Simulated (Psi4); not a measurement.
# SiF2 (SMILES F[Si]F) at B3LYP/cc-pVDZ-F12 (sweep point 1)

Aim: the polarisability of SiF2. 

The results are computed with Psi4 1.11.

1 further run of the same task is left out (set aside as unsound or not needed).

**What is known from experiment.**

The species is the free difluorosilylene molecule, with a singlet ground state, X ¹A₁. All values are taken from reference works.

Geometry offers the most direct comparison. Microwave spectroscopy gives an equilibrium Si–F distance of 1.590 Å and an equilibrium F–Si–F angle of 100.8° [5], which correspond to the minimum of a calculated potential surface. The effective r₀ angle is 101.0° [4]. The rotational constants A₀ = 1.021, B₀ = 0.294 and C₀ = 0.228 cm⁻¹ [4] belong to the ground vibrational level, so constants computed from a static geometry differ from them by vibrational averaging.

For the gas, the symmetric stretch is given as 853 cm⁻¹ and the bend as 344 cm⁻¹ [3]. A second compilation puts the bend at 345 cm⁻¹, listed with matrix data but possibly from gas-phase work, and the symmetric and antisymmetric stretches of the matrix-isolated molecule at 851.5 and 864.6 cm⁻¹ [2]. These are observed fundamentals. Harmonic frequencies should lie above them, by roughly 10 cm⁻¹ for the stretches and less for the bend. The matrix values also contain a shift due to the host, which a calculation on the free molecule leaves out.

The electric dipole moment of the singlet is 1.23 ± 0.02 D [1].

Two excited states have r₀ structures from electronic spectroscopy. The triplet ³B₁ has a bond length of 1.586 Å and an angle of 113.1°, and the singlet ¹B₁ has 1.601 Å and 115.9° [3]. The origin T₀₀ of the triplet lies 26319.478 cm⁻¹ above the ground state [3]. It connects the lowest vibrational levels of the two states, so its counterpart is the adiabatic energy difference corrected for the change in zero-point energy, not the vertical excitation energy. The singlet A ¹B₁ is excited from the ground state at 225 nm in laser-induced fluorescence on fluorine-containing plasmas [6]. That wavelength marks a vibronic transition and is likewise no measure of the vertical energy.

The enthalpy of formation is much less settled. The values for the gas are −638 ± 6 kJ/mol at 298 K [9], −619 ± 17 kJ/mol from tensimetric work [7], −587.85 kJ/mol [8] and −582 kJ/mol from transpiration measurements [7]. The first two agree within their uncertainties. The last two are older values and carry less weight. With 56 kJ/mol between the extremes, the set can expose a gross error in a computed enthalpy but cannot rank good methods.

The first ionisation energy of 11.29 ± 0.1 eV, from retarding-potential-difference electron impact [10], is an old threshold. Later values are lower, near 10.8 eV, and it is a poor target for calculation.

Sources

[1] a printed reference work, on gas-phase electric dipole moments of inorganic molecules
[2] a printed reference work, on vibrational frequencies of triatomic metal halides
[3] a printed reference work, on spectroscopy of triatomic heavy carbene analogs
[4] a printed reference work, on rotational constants and geometry of small molecules
[5] a printed reference work, on gas-phase molecular structures of inorganic molecules
[6] a printed reference work, on laser-induced fluorescence detection of plasma species
[7] a printed reference work, on structures and heats of formation of silylenes
[8] a printed reference work, on thermochemical and exergy tables of inorganic chemicals
[9] a printed reference work, on enthalpies of formation of free radicals
[10] a printed reference work, on ionization and appearance potentials of silicon compounds

The runs below aren't set against these values.

## (1) The molecule

The species is SiF2 (3 atoms), meant as a singlet with charge 0. SMILES: `F[Si]F`. The coordinates come from a PBE0-D4/def2-TZVP relaxation.

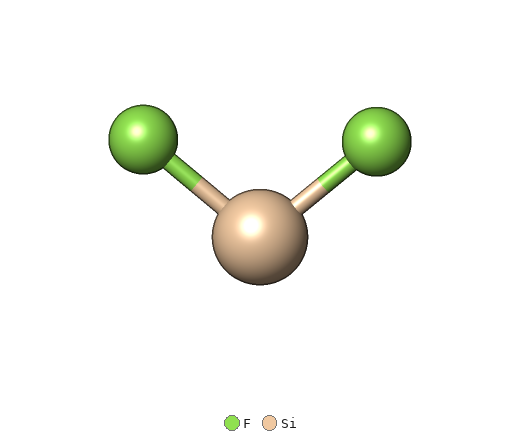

Viewed from a chosen angle; fluorine green, silicon light orange.

## (2) The polarisability at B3LYP/cc-pVDZ-F12 (sweep point 1)

calc.dat reads:

```
memory 1600 MB

molecule mol {
  0 1
  F      0.31426145     2.35611053     0.43350317
  Si    -1.12419807    -0.08768329    -0.62379859
  F      0.80993662    -2.26842724     0.19029542
  units au
  symmetry c1
}

set puream true
set scf_type pk
set dft_radial_points 99
set dft_spherical_points 590

e_tot, wfn = properties('b3lyp/cc-pVDZ-F12', properties=['dipole_polarizabilities'], return_wfn=True)
print_variables()
```

On the command line:

```
$ psi4 -n 1 calc.dat calc.out
```

calc.out:

```text
[...]
  Running in c1 symmetry.
[...]
  Nuclear repulsion =  100.658413757844158
[...]
  Multiplicity = 1
[...]
  Nalpha       = 16
  Nbeta        = 16
[...]
    Number of basis functions: 99
[...]
   @RKS iter   1:  -489.27583035457980   -4.41233e-01   6.49992e-03 DIIS/ADIIS
[...]
   @RKS iter   7:  -489.39181542929731   -2.66944e-08   4.37656e-07 DIIS
[...]
    Orbital Energies [Eh]
    ---------------------
    Doubly Occupied:
       1A    -66.185410     2A    -24.697260     3A    -24.697246
       4A     -5.350080     5A     -3.710032     6A     -3.707787
       7A     -3.704114     8A     -1.223312     9A     -1.202035
      10A     -0.577484    11A     -0.512907    12A     -0.482231
      13A     -0.479641    14A     -0.450806    15A     -0.433900
      16A     -0.302597
[...]
  @RKS Final Energy:  -489.39181542929731
   => Energetics <=
    Nuclear Repulsion Energy =            100.6584137578441585
    One-Electron Energy =                -880.4960512401210053
    Two-Electron Energy =                 324.2605392639356978
    DFT Exchange-Correlation Energy =     -33.8147172109561751
    Empirical Dispersion Energy =           0.0000000000000000
    VV10 Nonlocal Energy =                  0.0000000000000000
    Total Energy =                       -489.3918154292973099
[...]
 Multipole Moments:
 ------------------------------------------------------------------------------------
     Multipole            Electronic (a.u.)      Nuclear  (a.u.)        Total (a.u.)
 ------------------------------------------------------------------------------------
 L = 1.  Multiply by 2.5417464519 to convert [e a0] to [Debye]
 Dipole X            :          0.3444665           -0.8292942           -0.4848276
 Dipole Y            :          0.0236013           -0.0568279           -0.0332266
 Dipole Z            :         -0.0000000            0.0000000           -0.0000000
 Magnitude           :                                                    0.4859649
[...]
```

Run time: 23 s. Hardware: 1 thread of AMD EPYC 9R45 (Zen 5), shared host; peak memory 1 GiB.

## (3) Results

At B3LYP/cc-pVDZ-F12 (sweep point 1):

```
                  quantity          value
              total energy  -489.39182 Eh
             dipole moment         1.24 D
               HOMO energy       -8.23 eV
               LUMO energy       -2.47 eV
             HOMO–LUMO gap        5.76 eV
mean static polarisability     28.2 bohr³
```
